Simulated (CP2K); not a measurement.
**GFN2-xTB run of SiHCl3 (trichlorosilane)**

Aim: the energy change on altering one bond length of SiHCl3 (trichlorosilane) at GFN2-xTB, from 2 runs. 

The calculation is run with CP2K 2026.2.

7 further runs of the same task are left out: 5 that didn't finish, 2 set aside as unsound or not needed.

**What is known from experiment.**

Q: What are the ionisation energies?
A: Photoelectron spectroscopy gives compiled vertical values of 11.94 eV for the a₂ chlorine lone pair and 14.75 eV for the e Si–Cl σ orbital [1].

Q: What is known of the structure and charge distribution?
A: Reference works give an Si–Cl bond length of 2.02 Å, an old value [5], and a total dipole moment of 0.86 D [2].

Q: Where do the Si–H vibrations lie?
A: Older compiled values put the stretch at 2256 cm⁻¹ and the doubly degenerate bend at 802 cm⁻¹ [6]. Later gas-phase values for the bend are about 10 cm⁻¹ higher. The stretch is tabulated as ω_e but is an observed fundamental; anharmonicity places the harmonic wavenumber roughly 70–80 cm⁻¹ above it.

Q: How strong is the Si–H bond?
A: An older compiled dissociation energy is 91.3 kcal/mol at 298 K [4]; later determinations are higher. Zero-point energy, partly offset by the thermal terms, makes the purely electronic dissociation energy larger than the 298 K value by roughly 4 kcal/mol.

Q: How readily do radicals abstract the hydrogen?
A: Arrhenius fits to gas kinetics give compiled activation energies of 4.3 kcal/mol for CH₃, forming CH₄ and SiCl₃, and 6.0 kcal/mol for CF₃, forming CHF₃ and SiCl₃ [3]. These are temperature coefficients of the rate, not classical barrier heights.

Sources

[1] a printed reference work, on photoelectron ionization energies of small inorganic molecules
[2] a printed reference work, on dielectric and dipole properties of inorganic substances
[3] a printed reference work, on gas-phase hydrogen abstraction by radicals from silanes
[4] a printed reference work, on bond dissociation energies of polyatomic molecules
[5] a printed reference work, on covalent bond distances in inorganic molecules
[6] a printed reference work, on molecular constants of gaseous chlorine compounds

This is context; the session makes no direct comparison.

**1. The structure to begin with**

The species is SiHCl3 (5 atoms), meant as a singlet with charge 0. As SMILES, `Cl[SiH](Cl)Cl`. The shape is that of a PBE0-D4/def2-TZVP optimisation.

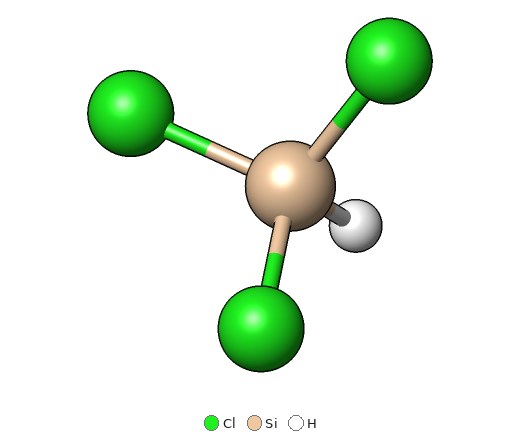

Viewed from a chosen angle; chlorine green, silicon light orange, hydrogen white.

**2. A single-point energy at GFN2-xTB**

job.inp

```
&GLOBAL
   PROJECT_NAME job
   RUN_TYPE ENERGY
   PRINT_LEVEL MEDIUM
&END GLOBAL
&FORCE_EVAL
   METHOD QUICKSTEP
   &DFT
      &QS
         METHOD XTB
         EPS_DEFAULT 1.0E-10
         &XTB
            GFN_TYPE TBLITE
            &TBLITE
               METHOD GFN2
            &END TBLITE
            CHECK_ATOMIC_CHARGES F
         &END XTB
      &END QS
      # isolated system
      &POISSON
         PERIODIC NONE
         POISSON_SOLVER ANALYTIC
      &END POISSON
      &SCF
         SCF_GUESS ATOMIC
         EPS_SCF 1.0E-07
         MAX_SCF 150
         ADDED_MOS 8
         &DIAGONALIZATION
            ALGORITHM STANDARD
         &END DIAGONALIZATION
         &MIXING
            METHOD DIRECT_P_MIXING
            ALPHA 0.4
         &END MIXING
         &SMEAR ON
            METHOD FERMI_DIRAC
            ELECTRONIC_TEMPERATURE [K] 300
         &END SMEAR
      &END SCF
      &PRINT
         &MOMENTS
            PERIODIC F
            REFERENCE COM
            MAX_MOMENT 1
         &END MOMENTS
         &MO ON
            ENERGIES T
            OCCUPATION_NUMBERS T
            NDIGITS 6
            &EACH
               QS_SCF 0
            &END EACH
            ADD_LAST NUMERIC
         &END MO
         &HIRSHFELD OFF
         &END HIRSHFELD
      &END PRINT
   &END DFT
   &SUBSYS
      &CELL
         ABC 12.8 13.1 12.6
         PERIODIC NONE
      &END CELL
      &COORD
         UNIT bohr
         Cl     3.1953946    -1.0798462     1.6854089
         Si    -0.1536347    -0.0239806     0.1425609
         Cl     0.0334482     3.6541634    -0.9284035
         Cl    -0.8995474    -2.2119622    -2.9180962
         H     -2.1756606    -0.3383744     2.0185110
      &END COORD
      &TOPOLOGY
         &CENTER_COORDINATES
         &END CENTER_COORDINATES
      &END TOPOLOGY
   &END SUBSYS
&END FORCE_EVAL
```

The run is started by

```bash
OMP_NUM_THREADS=1 cp2k.psmp -i job.inp -o job.out
```

Log:

```text
CP2K| version string:                                       CP2K version 2026.2
[...]
 GLOBAL| Method name                                                        CP2K
[...]
 GLOBAL| Run type                                                         ENERGY
[...]
                             - Atoms:                                          5
[...]
                             - Spherical basis functions:                     37
[...]
 Number of electrons:                                                         26
[...]
  *** SCF run converged in    23 steps ***
[...]
  Fermi energy:                                                -0.24213159114603
[...]
 TB_DIPOLE| Moment [Debye]         -1.24213568      -0.19334372       1.15249941
 TB_DIPOLE| Derivative [a.u.]       0.00000000       0.00000000       0.00000000
[...]
 ENERGY| Total FORCE_EVAL ( QS ) energy [hartree]            -16.020070169134762
[...]
```

Run time: 0.22 s. Hardware: 1 thread of Arm Neoverse V2, shared host.

**3. The distorted shape, same level**

calc.inp

```
&GLOBAL
 PROJECT_NAME calc
 RUN_TYPE ENERGY
 PRINT_LEVEL MEDIUM
&END
&FORCE_EVAL
 METHOD Quickstep
 &DFT
  &QS
   METHOD XTB
   EPS_DEFAULT 1.0E-10
   &XTB
    GFN_TYPE TBLITE
    &TBLITE
     METHOD GFN2
    &END
    CHECK_ATOMIC_CHARGES F
   &END
  &END
  &POISSON
   PERIODIC NONE
   POISSON_SOLVER ANALYTIC
  &END
  &SCF
   SCF_GUESS ATOMIC
   EPS_SCF 1.0E-07
   MAX_SCF 150
   ADDED_MOS 8
   &DIAGONALIZATION
    ALGORITHM STANDARD
   &END
   &MIXING
    METHOD DIRECT_P_MIXING
    ALPHA 0.4
   &END
   &SMEAR ON
    METHOD FERMI_DIRAC
    ELECTRONIC_TEMPERATURE [K] 300
   &END
  &END
  &PRINT
   &MOMENTS
    PERIODIC F
    REFERENCE COM
    MAX_MOMENT 1
   &END
   &MO ON
    ENERGIES T
    OCCUPATION_NUMBERS T
    NDIGITS 6
    &EACH
     QS_SCF 0
    &END
    ADD_LAST NUMERIC
   &END
   &HIRSHFELD OFF
   &END
  &END
 &END
 &SUBSYS
  &CELL
   ABC 12.8 14.7 12.6
   PERIODIC NONE
  &END
  &COORD
   UNIT bohr
   Cl     3.0457321    -4.0222839     2.5421578
   Si    -0.3032973    -2.9664184     0.9993099
   Cl     0.0334482     3.6541634    -0.9284035
   Cl    -1.0492100    -5.1544000    -2.0613473
   H     -2.3253231    -3.2808121     2.8752599
  &END
  &TOPOLOGY
   &CENTER_COORDINATES
   &END
  &END
 &END
&END
```

The run is started by

```bash
OMP_NUM_THREADS=1 cp2k.psmp calc.inp > calc.out
```

Log:

```text
CP2K| version string:                                       CP2K version 2026.2
[...]
 GLOBAL| Method name                                                        CP2K
[...]
 GLOBAL| Run type                                                         ENERGY
[...]
                             - Atoms:                                          5
[...]
                             - Spherical basis functions:                     37
[...]
 Number of electrons:                                                         26
[...]
  *** SCF run converged in    64 steps ***
[...]
  Fermi energy:                                                -0.36824138574718
[...]
 TB_DIPOLE| Moment [Debye]         -1.17279337      -6.88634788       2.73679141
 TB_DIPOLE| Derivative [a.u.]       0.00000000       0.00000000       0.00000000
[...]
 ENERGY| Total FORCE_EVAL ( QS ) energy [hartree]            -15.901261504158718
[...]
```

Wall time 0.28 s (1 thread of Arm Neoverse V2, shared host).

**4. Results**

At GFN2-xTB:

| quantity | value |
| --- | --- |
| first shape: total energy | -16.02007 Eh |
| first shape: dipole moment (from atomic charges alone) | 1.71 D |
| first shape: HOMO energy | -12.19 eV |
| first shape: LUMO energy | -5.67 eV |
| first shape: HOMO–LUMO gap | 6.52 eV |
| first shape: dispersion energy | -12.64 kJ/mol |
| distorted shape: total energy | -15.90126 Eh |
| distorted shape: dipole moment (from atomic charges alone) | 7.50 D |
| distorted shape: HOMO energy | -10.19 eV |
| distorted shape: LUMO energy | -9.86 eV |
| distorted shape: HOMO–LUMO gap | 0.33 eV |
| distorted shape: dispersion energy | -10.63 kJ/mol |
| energy change with the Si2–Cl3 bond stretched from 2.030 to 3.653 Å | 3.233 eV |

In words: One bond (distorted shape) is far stretched, which a spin-restricted single reference describes badly. With the Si2–Cl3 bond stretched from 2.030 to 3.653 Å the energy rises by 3.23 eV (312 kJ/mol). The first shape isn't relaxed at this level, so the change isn't measured from a minimum. A restricted reference can't describe the breaking bond well at this length. The dipole (first shape) comes from point charges on the atoms alone, without atomic dipoles, so it is partial. The dipole (distorted shape) comes from point charges on the atoms alone, without atomic dipoles, so it is partial.
